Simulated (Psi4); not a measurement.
# Cu2 (SMILES [Cu][Cu]) at M06-L/pcSseg-1 (DKH2, ddPCM acetone)

What is the vertical singlet–triplet gap of Cu2 at M06-L/pcSseg-1 (DKH2, ddPCM acetone)? 

Program for the calculation: Psi4 1.11.

2 further runs of the same task are left out: 1 that didn't finish, 1 set aside as unsound or not needed.

**Experimental background.**

The values below describe the free Cu₂ molecule and are all taken from reference works. The spectroscopic constants refer to its ¹Σg⁺ ground state.

Supersonic beam spectroscopy, applied to dimers in a jet, gives a first ionisation potential of 7.894 ± 0.015 eV [2]. A second compilation lists 7.90 eV [1], the same within that uncertainty. The jet work also gives a harmonic stretching frequency of 266.1 cm⁻¹ [2]. Compiled spectroscopic data put ωe at 266.4 cm⁻¹ [6], while another value from gas-phase spectroscopy is 264.55 cm⁻¹ [3]. These three frequencies span just under 2 cm⁻¹.

Optical spectroscopy of the gas-phase dimer gives an equilibrium bond length of 2.220 Å [2]. A compiled distance of 4.19 a.u. [7] agrees with this to within 0.01 Å. Another compilation has 2.21 Å [6], slightly below the usual 2.22 Å and possibly truncated, so 2.220 Å is the better reference.

High-temperature mass spectrometry gives a dissociation energy D₀ of 2.04 eV, corrected to 0 K with partition functions [3]. Compiled bond energies of 46 kcal/mol [4] and 45 ± 2 kcal/mol [5] correspond to about 2.0 eV, and the mass-spectrometric result lies right at the upper limit of the range quoted for the latter. A well depth Dₑ calculated with fixed nuclei should be compared with D₀ only after subtracting the zero-point energy of the stretch, about 0.02 eV.

Thermochemical tables give a standard enthalpy of formation of 484.2 kJ/mol for the gaseous dimer [8]. This is measured from solid copper, so it combines the cost of vaporising two atoms with the energy regained when they bind, and is not itself a bond energy.

Sources

[1] a printed reference work, on ionic radii, ionisation potentials and electron affinities
[2] a printed reference work, on bond lengths and energies of transition metal dimers
[3] a printed reference work, on spectroscopic constants of transition-metal dimer molecules
[4] a printed reference work, on lone pairs, electronegativity and diatomic bond energies
[5] a printed reference work, on relativistic effects in heavy metal hydrides and dimers
[6] a printed reference work, on molecular orbitals and spectroscopic parameters of dimers
[7] a printed reference work, on real-space finite-difference calculations of diatomic molecules
[8] a printed reference work, on standard thermodynamic properties of inorganic substances

The runs below aren't set against these values.

### 1 The system as given

The species is Cu2 (2 atoms), meant as a singlet with charge 0. As SMILES, `[Cu][Cu]`. Geometry: the measured bond length.

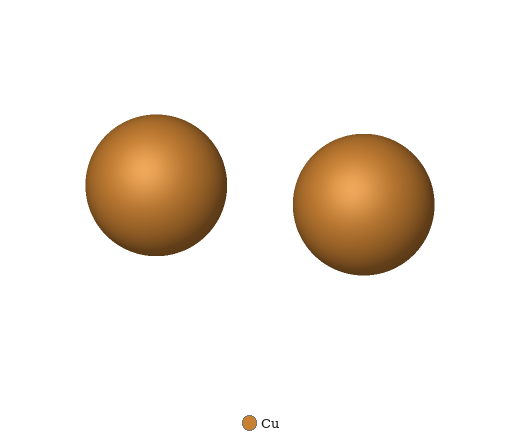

Viewed from a chosen angle; copper orange.

### 2 The energy at M06-L/pcSseg-1 (DKH2, ddPCM acetone)

run.py

```python
import psi4

psi4.set_memory(1600000000)
psi4.set_num_threads(1)
psi4.core.set_output_file('psi4.out', False)

geom = psi4.geometry("""
Cu     0.000000     0.000000     0.000000
Cu     0.000000     0.000000     2.219700
symmetry c1
""")

psi4.set_options({
    'scf_type': 'pk',
    'relativistic': 'dkh',
    'dkh_order': 2,
    'ddx': True,
    'ddx_model': 'pcm',
    'ddx_solvent': 'acetone',
    'ddx_radii_set': 'uff',
})

energy_value = psi4.energy("m06-l/pcSseg-1")
print(f'total energy {energy_value:.8f} hartree = {energy_value * 27.211386:.5f} eV')
```

On the command line:

```console
$ python run.py
```

psi4.out:

```text
[...]
  Running in c1 symmetry.
[...]
  Nuclear repulsion =  200.494676836270656
[...]
  Multiplicity = 1
[...]
  Nalpha       = 29
  Nbeta        = 29
[...]
    Number of basis functions: 90
[...]
   @RKS iter   1: -3296.30606642206749    1.57595e+00   7.29108e-02 ADIIS/DIIS
[...]
   @RKS iter  11: -3302.71390639155697   -1.44969e-08   2.65860e-07 DIIS
[...]
    Orbital Energies [Eh]
    ---------------------
    Doubly Occupied:
       1A   -325.001102     2A   -325.001098     3A    -39.381492
       4A    -39.381225     5A    -33.985895     6A    -33.985894
       7A    -33.984715     8A    -33.984715     9A    -33.984714
      10A    -33.984714    11A     -4.306128    12A     -4.305745
      13A     -2.727497    14A     -2.722910    15A     -2.719364
      16A     -2.719364    17A     -2.718927    18A     -2.718927
      19A     -0.197543    20A     -0.170342    21A     -0.170342
      22A     -0.159089    23A     -0.149475    24A     -0.149432
      25A     -0.141514    26A     -0.141492    27A     -0.135101
      28A     -0.135101    29A     -0.134437
[...]
  @RKS Final Energy: -3302.71390639155697
   => Energetics <=
    Nuclear Repulsion Energy =            200.4946768362706564
    One-Electron Energy =               -5005.6394565093851270
    Two-Electron Energy =                1637.2348282983928129
    DFT Exchange-Correlation Energy =    -134.7975667700499400
    Empirical Dispersion Energy =           0.0000000000000000
    VV10 Nonlocal Energy =                  0.0000000000000000
    DD Solvation Energy =                 -0.0063882467856138
    Total Energy =                      -3302.7139063915569750
[...]
 Multipole Moments:
 ------------------------------------------------------------------------------------
     Multipole            Electronic (a.u.)      Nuclear  (a.u.)        Total (a.u.)
 ------------------------------------------------------------------------------------
 L = 1.  Multiply by 2.5417464519 to convert [e a0] to [Debye]
 Dipole X            :         -0.0000000            0.0000000           -0.0000000
 Dipole Y            :         -0.0000000            0.0000000           -0.0000000
 Dipole Z            :          0.0000020            0.0000000            0.0000020
 Magnitude           :                                                    0.0000020
[...]
```

The script printed:

```text
total energy -3302.71390639 hartree = -89871.42295 eV
```

Run time: 9.3 s. Hardware: 1 thread of Intel Xeon Platinum 8175M at 2.50GHz (Skylake/Cascade Lake), shared host; peak memory 0.53 GiB.

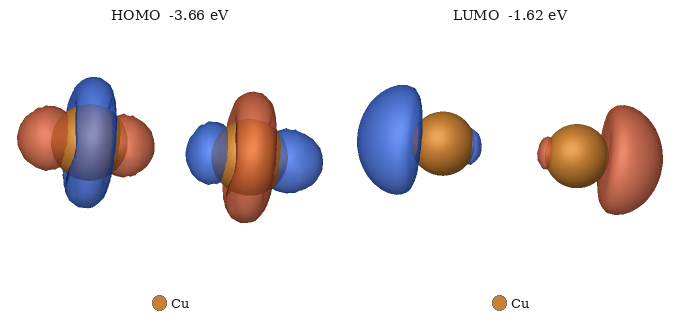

Frontier orbitals of this run, surfaces at ±0.2 Å^-3/2.

### 3 The triplet, same level

cu2.xyz

```xyz
2
Cu2
Cu     0.000000     0.000000     0.000000
Cu     0.000000     0.000000     2.219700
```

run.py

```python
import psi4

psi4.set_memory(1600000000)
psi4.set_num_threads(1)
psi4.set_output_file('psi4.out', False)

with open('cu2.xyz') as f:
    atoms = ''.join(f.readlines()[2:])
molecule = psi4.geometry('0 3\n' + atoms + 'symmetry c1')

psi4.set_options({
    'reference': 'uks',
    'scf_type': 'pk',
    'relativistic': 'dkh',
    'dkh_order': 2,
    'ddx': True,
    'ddx_model': 'pcm',
    'ddx_solvent': 'acetone',
    'ddx_radii_set': 'uff',
})

result, w = psi4.energy('m06-l/pcSseg-1', molecule=molecule, return_wfn=True)
print(f'total energy {result:.8f} hartree = {result * 27.211386:.5f} eV')
for k, v in sorted(psi4.core.scalar_variables().items()):
    print(f'{k:45s} {v:18.10f}')
```

On the command line:

```console
$ python run.py
```

psi4.out:

```text
[...]
  Running in c1 symmetry.
[...]
  Nuclear repulsion =  200.494676836270656
[...]
  Multiplicity = 3
[...]
  Nalpha       = 30
  Nbeta        = 28
[...]
    Number of basis functions: 90
[...]
   @UKS iter   1: -3296.25856895530387    1.62345e+00   7.28029e-02 ADIIS/DIIS
[...]
   @UKS iter  19: -3302.65096691043891   -6.98537e-09   9.33486e-07 DIIS
[...]
   @S^2 Observed:                2.011394664E+00
[...]
    Orbital Energies [Eh]
    ---------------------
    Alpha Occupied:
       1A   -325.116239     2A   -325.116234     3A    -39.512015
       4A    -39.511750     5A    -34.128009     6A    -34.128008
       7A    -34.105478     8A    -34.105478     9A    -34.105477
      10A    -34.105477    11A     -4.435670    12A     -4.435361
      13A     -2.879940    14A     -2.875615    15A     -2.834927
      16A     -2.834927    17A     -2.834503    18A     -2.834503
      19A     -0.320880    20A     -0.282517    21A     -0.282517
      22A     -0.274011    23A     -0.251173    24A     -0.251173
      25A     -0.249813    26A     -0.249790    27A     -0.243135
      28A     -0.243129    29A     -0.226920    30A     -0.130385
    Alpha Virtual:
[...]
  @UKS Final Energy: -3302.65096691043891
   => Energetics <=
    Nuclear Repulsion Energy =            200.4946768362706564
    One-Electron Energy =               -4998.7519661542601170
    Two-Electron Energy =                1630.1787778945622449
    DFT Exchange-Correlation Energy =    -134.5725628635275370
    Empirical Dispersion Energy =           0.0000000000000000
    VV10 Nonlocal Energy =                  0.0000000000000000
    DD Solvation Energy =                  0.0001073765158947
    Total Energy =                      -3302.6509669104389104
[...]
 Multipole Moments:
 ------------------------------------------------------------------------------------
     Multipole            Electronic (a.u.)      Nuclear  (a.u.)        Total (a.u.)
 ------------------------------------------------------------------------------------
 L = 1.  Multiply by 2.5417464519 to convert [e a0] to [Debye]
 Dipole X            :          0.0000000            0.0000000            0.0000000
 Dipole Y            :         -0.0000000            0.0000000           -0.0000000
 Dipole Z            :         -0.0000213            0.0000000           -0.0000213
 Magnitude           :                                                    0.0000213
[...]
```

The script printed:

```text
total energy -3302.65096691 hartree = -89869.71028 eV
CURRENT ENERGY                                  -3302.6509669104
CURRENT REFERENCE ENERGY                        -3302.6509669104
DD SOLVATION ENERGY                                 0.0001073765
DFT FUNCTIONAL TOTAL ENERGY                     -3302.6510742870
DFT TOTAL ENERGY                                -3302.6510742870
DFT VV10 ENERGY                                     0.0000000000
DFT XC ENERGY                                    -134.5725628635
GRID ELECTRONS ALPHA                               29.9999907073
GRID ELECTRONS BETA                                27.9999920396
GRID ELECTRONS TOTAL                               57.9999827468
NUCLEAR REPULSION ENERGY                          200.4946768363
ONE-ELECTRON ENERGY                             -4998.7519661543
PCM POLARIZATION ENERGY                             0.0000000000
PE ENERGY                                           0.0000000000
SCF ITERATION ENERGY                            -3302.6509669104
SCF ITERATIONS                                     19.0000000000
SCF TOTAL ENERGY                                -3302.6509669104
TWO-ELECTRON ENERGY                              1630.1787778946
XC GRID RADIAL POINTS                              75.0000000000
XC GRID SPHERICAL POINTS                          302.0000000000
XC GRID TOTAL POINTS                            41966.0000000000
```

It took 20 s on 1 thread of Intel Xeon Platinum 8175M at 2.50GHz (Skylake/Cascade Lake), shared host; peak memory 0.53 GiB.

### 4 Results

Level: M06-L/pcSseg-1 (DKH2, ddPCM acetone).

```
                                        quantity           value
                           singlet: total energy  -3302.71391 Eh
                          singlet: dipole moment          0.00 D
                            singlet: HOMO energy        -3.66 eV
                            singlet: LUMO energy        -1.62 eV
                          singlet: HOMO–LUMO gap         2.04 eV
             singlet: solvent term in the energy    -16.8 kJ/mol
                           triplet: total energy  -3302.65097 Eh
                          triplet: dipole moment          0.00 D
     triplet: HOMO energy (highest over α and β)        -3.55 eV
             triplet: solvent term in the energy      0.3 kJ/mol
                                   triplet: ⟨S²⟩           2.011
vertical energy of the triplet above the singlet        1.713 eV
```

What this shows: At this shape the triplet lies 1.71 eV (39 kcal/mol) above the singlet.
